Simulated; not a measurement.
# HF/3-21G run of AsF3 (SMILES F[As](F)F)

Aim: the energy change on altering one bond length of AsF3 at HF/3-21G, from 2 runs. 

Program for the calculation: unnamed code.

33 further runs of the same task are left out: 3 that didn't finish, 30 set aside as unsound or not needed.

**Experimental background.**

Arsenic trifluoride is a pyramidal molecule of C₃ᵥ symmetry. The values below are for the gas and are taken from reference works.

The As–F bond length is given as 1.706 Å [8], as 1.710 Å from electron diffraction and microwave work [7], and, in an older value, as 1.712 ± 0.005 Å [9]. The F–As–F angle is given as 95.8° [5], 95.9°, again from electron diffraction and microwave work [7], and 96.2° [6]. These values span 0.006 Å and 0.4°. A rotational constant of 0.1961011 cm⁻¹ is listed [10]; its size matches B, for rotation about an axis perpendicular to the threefold axis. Arsenic and fluorine each have a single stable isotope, so it refers to one isotopologue.

The vibrational frequencies are 738.5 cm⁻¹ for the symmetric stretch ν₁ (A₁), 336.8 cm⁻¹ for the symmetric bend ν₂ (A₁), 698.8 cm⁻¹ for the degenerate stretch ν₃ (E) and 262.0 cm⁻¹ for the degenerate bend ν₄ (E) [4]. Anharmonicity places observed stretching fundamentals below the harmonic frequencies, here by roughly 1%, which is far more than the last quoted digit.

The electric dipole moment is 2.59 ± 0.05 D [3]. In the ultraviolet photoelectron spectrum the first band, assigned to ionisation from an a₁ orbital, has a vertical energy of 13.00 eV [11].

The enthalpy of formation of the gas from the elements is −187.80 kcal/mol at 298 K and −186.82 kcal/mol at 0 K [2]. An older compilation gives −218.3 kcal/mol at 25 °C [1]; this is about 30 kcal/mol more negative than the usual value, near −188 kcal/mol, and is doubtful. Zero-point energy is greater in the molecule than in the elements from which it forms, so a static reaction energy should be more negative than the 0 K enthalpy, by roughly 2 kcal/mol.

Sources

[1] a printed reference work, on standard heats of formation of inorganic compounds
[2] a printed reference work, on standard thermochemical data for arsenic and barium compounds
[3] a printed reference work, on gas-phase electric dipole moments of inorganic molecules
[4] a printed reference work, on vibrational frequencies of pyramidal inorganic molecules and ions
[5] a printed reference work, on bond angles and electron pair repulsion in molecules
[6] a printed reference work, on shapes of AB3 molecules and bond angles
[7] a printed reference work, on gas-phase structures of small inorganic molecules
[8] a printed reference work, on bond lengths and angles of gas-phase molecules
[9] a printed reference work, on bonding and structure of organoarsenic and organoantimony compounds
[10] a printed reference work, on rotational constants and geometries of four-atomic molecules
[11] a printed reference work, on ultraviolet photoelectron ionization energies of small molecules

This is context; the session makes no direct comparison.

**1. The structure to begin with**

AsF3 has 4 atoms, charge 0, and is taken as a singlet. SMILES: `F[As](F)F`. The shape is that of a PBE0-D4/def2-TZVP optimisation.

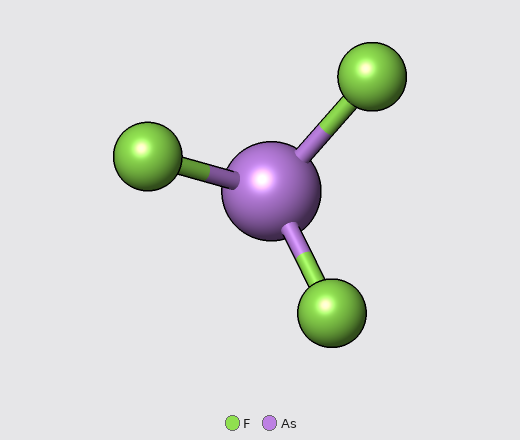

The structure, seen from a chosen angle (fluorine green, arsenic purple).

**2. A single-point energy at HF/3-21G**

Input file job.yaml:

```yaml
crystal:
  periodic: [false, false, false]
  atoms:
    - {symbol: F, position_ang: [-0.445870, 0.395590, 1.362650]}
    - {symbol: As, position_ang: [-0.461950, -0.457240, -0.125630]}
    - {symbol: F, position_ang: [1.203970, -0.865930, -0.112740]}
    - {symbol: F, position_ang: [-0.296160, 0.927580, -1.124280]}
basis:
  gaussian:
    orbitals: 3-21G-spherical.json
hamiltonian:
  xc: hf
accuracy: high
output: {orbitals: {seedname: orbitals}}
```

The basis set 3-21G is read from a file made from the Basis Set Exchange's data (not shown).

Launch:

```bash
$ dft run job.yaml --threads 1 --pin off --max-ram 3480MiB --events-out events.jsonl --progress --plain --runs-dir runs
```

The log of the run:

```text
Warning: RAYON_NUM_THREADS=1 ignored (pool sized by the plan → 1); use --threads N
Functional definition: HF
  name "HF"
  exchange = exact_x
  correlation = 0
841 factors; integrals over basis functions are off by at most 4.2e-9 eV
mean field evaluation 1: about -68575.8934 eV, gradient 3.8e1 eV
mean field evaluation 2: about -68576.1105 eV, gradient 3.9e1 eV
mean field evaluation 4: about -68578.8768 eV, gradient 2.0e0 eV
mean field evaluation 8: about -68578.9153 eV, gradient 1.0e-1 eV
mean field evaluation 16: about -68578.9153 eV, gradient 5.8e-8 eV
mean field -68578.91534379 eV, -2520.2286544259 hartree, gradient 5.8e-8 eV, S^2 0.000000; 0 other end points of the search recorded, 0 dependent functions left out
reference -68578.91534379 eV, -2520.2286544259 hartree; 30, 30 occupied and 19, 19 virtual orbitals, 841 factors
Total energy: -68578.91534379 eV, -2520.2286544259 hartree
```

It took 0.4 s on 1 thread of Arm Neoverse V2, shared host; peak memory 0.1 GiB.

**3. The distorted shape**

Input file in.yaml:

```yaml
crystal:
  periodic: [false, false, false]
  atoms:
    - symbol: F
      position_ang: [-0.443458, 0.523517, 1.585896]
    - symbol: As
      position_ang: [-0.461950, -0.457240, -0.125630]
    - symbol: F
      position_ang: [1.203970, -0.865930, -0.112740]
    - symbol: F
      position_ang: [-0.296160, 0.927580, -1.124280]
basis:
  gaussian: {orbitals: 3-21G-spherical.json}
hamiltonian: {xc: hf}
output: {orbitals: {seedname: orbitals}}
accuracy: high
```

The basis set 3-21G is read from a file made from the Basis Set Exchange's data (not shown).

Launch:

```bash
$ dft run in.yaml --threads 1 --pin off --max-ram 3480MiB --events-out events.jsonl --progress --plain --runs-dir runs
```

The log of the run:

```text
Warning: RAYON_NUM_THREADS=1 ignored (pool sized by the plan → 1); use --threads N
[... 4 set-up lines as earlier in the session ...]
822 factors; integrals over basis functions are off by at most 1.4e-8 eV
mean field evaluation 1: about -68574.1315 eV, gradient 4.2e1 eV
mean field evaluation 2: about -68574.3281 eV, gradient 4.3e1 eV
mean field evaluation 4: about -68577.8586 eV, gradient 2.6e0 eV
mean field evaluation 8: about -68577.9167 eV, gradient 4.3e-1 eV
mean field evaluation 16: about -68577.9181 eV, gradient 4.2e-7 eV
mean field -68577.91813460 eV, -2520.1920076643 hartree, gradient 2.1e-8 eV, S^2 0.000000; 0 other end points of the search recorded, 0 dependent functions left out
reference -68577.91813460 eV, -2520.1920076643 hartree; 30, 30 occupied and 19, 19 virtual orbitals, 822 factors
Total energy: -68577.91813460 eV, -2520.1920076643 hartree
```

It took 0.4 s on 1 thread of Arm Neoverse V2, shared host; peak memory 0.1 GiB.

**4. What came out**

Level: HF/3-21G.

| quantity | value |
| --- | --- |
| first shape: total energy | -2520.22865 Eh |
| first shape: HOMO energy | -12.76 eV |
| first shape: LUMO energy | 3.43 eV |
| first shape: HOMO–LUMO gap | 16.19 eV |
| distorted shape: total energy | -2520.19201 Eh |
| distorted shape: HOMO energy | -12.89 eV |
| distorted shape: LUMO energy | 2.30 eV |
| distorted shape: HOMO–LUMO gap | 15.19 eV |
| energy change with the F1–As2 bond stretched from 1.715 to 1.973 Å | 0.997 eV |

**Reading.** With the F1–As2 bond stretched from 1.715 to 1.973 Å the energy rises by 1.00 eV (96.2 kJ/mol). The first shape isn't relaxed at this level, so the change isn't measured from a minimum.
